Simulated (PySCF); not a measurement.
# LiCl (SMILES [Li][Cl]) at wB97X-V/STO-6G

What is the energy change on altering one bond length of LiCl at wB97X-V/STO-6G? 

The calculation is run with PySCF 2.14.0.

15 further runs of the same task are left out: 3 that didn't finish, 12 set aside as unsound or not needed.

**What is known from experiment.**

The values below are compiled in reference works and serve as a general check on a calculation, not as a fine test. They refer to the isolated molecule, not to the rock-salt crystal or to the dimer that is also present in the vapour.

The structure of the X ¹Σ⁺ ground state is known from molecular spectroscopy, with an equilibrium bond length r_e of 2.021 Å and a rotational constant B_e of 0.7065 cm⁻¹ [1]. A second compilation gives the equilibrium distance as 2.02 Å [6]. The rotational constant depends on the isotopic masses, and together with r_e it fits ⁷Li³⁵Cl.

The harmonic wavenumber ω_e of the same state is 643.3 cm⁻¹ [1]. A gas-phase Li–Cl stretch compiled from vibrational spectroscopy is put at 643 cm⁻¹ [8], which is the same number after rounding.

The electric dipole moment is listed as 7.09 D [6], 7.13 D [7] and 23.80 × 10⁻³⁰ C m [2], the last being equivalent to about 7.1 D. The two values in debye differ by 0.04 D.

For the bond energy, the compiled values are 469 kJ/mol, described as D_e for dissociation to neutral atoms [2], 464 kJ/mol [3] and 112 kcal/mol [4]. The two values in kJ/mol differ by 5 kJ/mol, and the third, once converted, lies close to the higher of them.

The first ionisation energy of the monomer is 9.57 eV [5].

One value is doubtful as labelled: a stretch of 641 cm⁻¹, described as the fundamental [2]. Anharmonicity places the fundamental of LiCl roughly 9 cm⁻¹ below ω_e, whereas this value is only about 2 cm⁻¹ below, so it is probably a harmonic constant.

Sources

[1] a printed reference work, on spectroscopic constants of diatomic molecules
[2] a printed reference work, on ionic bonding in gas-phase alkali halide molecules
[3] a printed reference work, on melting points, boiling points and bond dissociation energies
[4] a printed reference work, on polar covalence and bond energies of gaseous halides
[5] a printed reference work, on gas-phase ionization energies and ion thermochemistry of chlorine compounds
[6] a printed reference work, on thermodynamic properties and molecular dipole moments tables
[7] a printed reference work, on bond lengths and dipole moments of small molecules
[8] a printed reference work, on vibrational frequencies versus valence and coordination number

This is context; the session makes no direct comparison.

### Step 1. The structure to begin with

LiCl has 2 atoms, charge 0, and is taken as a singlet. SMILES: `[Li][Cl]`. The shape is that of a PBE0-D4/def2-TZVP optimisation.

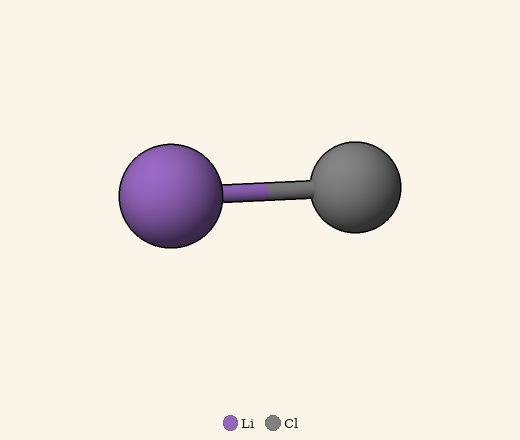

The structure, seen from a chosen angle (lithium purple, chlorine grey).

### Step 2. The energy at wB97X-V/STO-6G

File geometry.xyz:

```xyz
2

Li     0.857060    -0.306110     0.430800
Cl    -0.857060     0.306110    -0.430800
```

File input.py:

```python
from pyscf import gto, dft

mol = gto.Mole()
mol.atom = 'geometry.xyz'
mol.basis = 'sto-6g'
mol.spin = 0
mol.verbose = 3
mol.max_memory = 1860
mol.build()

myscf = dft.RKS(mol)
myscf.xc = 'wb97x-v'
myscf.nlcgrids.level = 1
myscf.conv_tol = 1e-10
myscf.grids.level = 5
myscf.kernel()
if not myscf.converged:
    myscf = myscf.newton().run(myscf.mo_coeff, myscf.mo_occ)

e_final = myscf.e_tot
print(f'total energy: {e_final:.8f} hartree')
```

On the command line:

```
$ OMP_NUM_THREADS=1 python input.py
```

The program printed:

```text
converged SCF energy = -466.128884423288
total energy: -466.12888442 hartree
```

Run time: 6.6 s. Hardware: 1 thread of Arm Neoverse V1, shared host; peak memory 0.16 GiB.

### Step 3. The distorted shape

File start.xyz:

```xyz
2
ClLi
Li     2.228328    -0.795876     1.120066
Cl    -0.857060     0.306110    -0.430800
```

File run.py:

```python
from pyscf import gto, dft

system = gto.M(
    atom='start.xyz',
    max_memory=1860,
    verbose=3,
    basis='sto-6g',
)

mf = dft.RKS(system)
mf.xc = 'wb97x-v'
mf.conv_tol = 1e-10
mf.nlcgrids.level = 1
mf.grids.level = 5
mf.kernel()
if not mf.converged:
    mf = mf.newton().run(mf.mo_coeff, mf.mo_occ)

e_tot = mf.e_tot
print('E = %.10f Eh' % e_tot)
```

On the command line:

```
$ OMP_NUM_THREADS=1 python run.py
```

The program printed:

```text
converged SCF energy = -465.978852628206
E = -465.9788526282 Eh
```

Run time: 7.5 s. Hardware: 1 thread of Arm Neoverse V1, shared host; peak memory 0.16 GiB.

### Step 4. Summary of results

At wB97X-V/STO-6G:

| quantity | value |
| --- | --- |
| first shape: total energy | -466.12888 Eh |
| first shape: dipole moment | 5.39 D |
| first shape: HOMO energy | -8.14 eV |
| first shape: LUMO energy | 1.14 eV |
| first shape: HOMO–LUMO gap | 9.28 eV |
| distorted shape: total energy | -465.97885 Eh |
| distorted shape: dipole moment | 10.60 D |
| distorted shape: HOMO energy | -5.57 eV |
| distorted shape: LUMO energy | -0.31 eV |
| distorted shape: HOMO–LUMO gap | 5.27 eV |
| energy change with the Li1–Cl2 bond stretched from 2.014 to 3.625 Å | 4.083 eV |

With the Li1–Cl2 bond stretched from 2.014 to 3.625 Å the energy rises by 4.08 eV (94 kcal/mol). The first shape isn't relaxed at this level, so the change isn't measured from a minimum. The minimal basis adds a large error of its own.
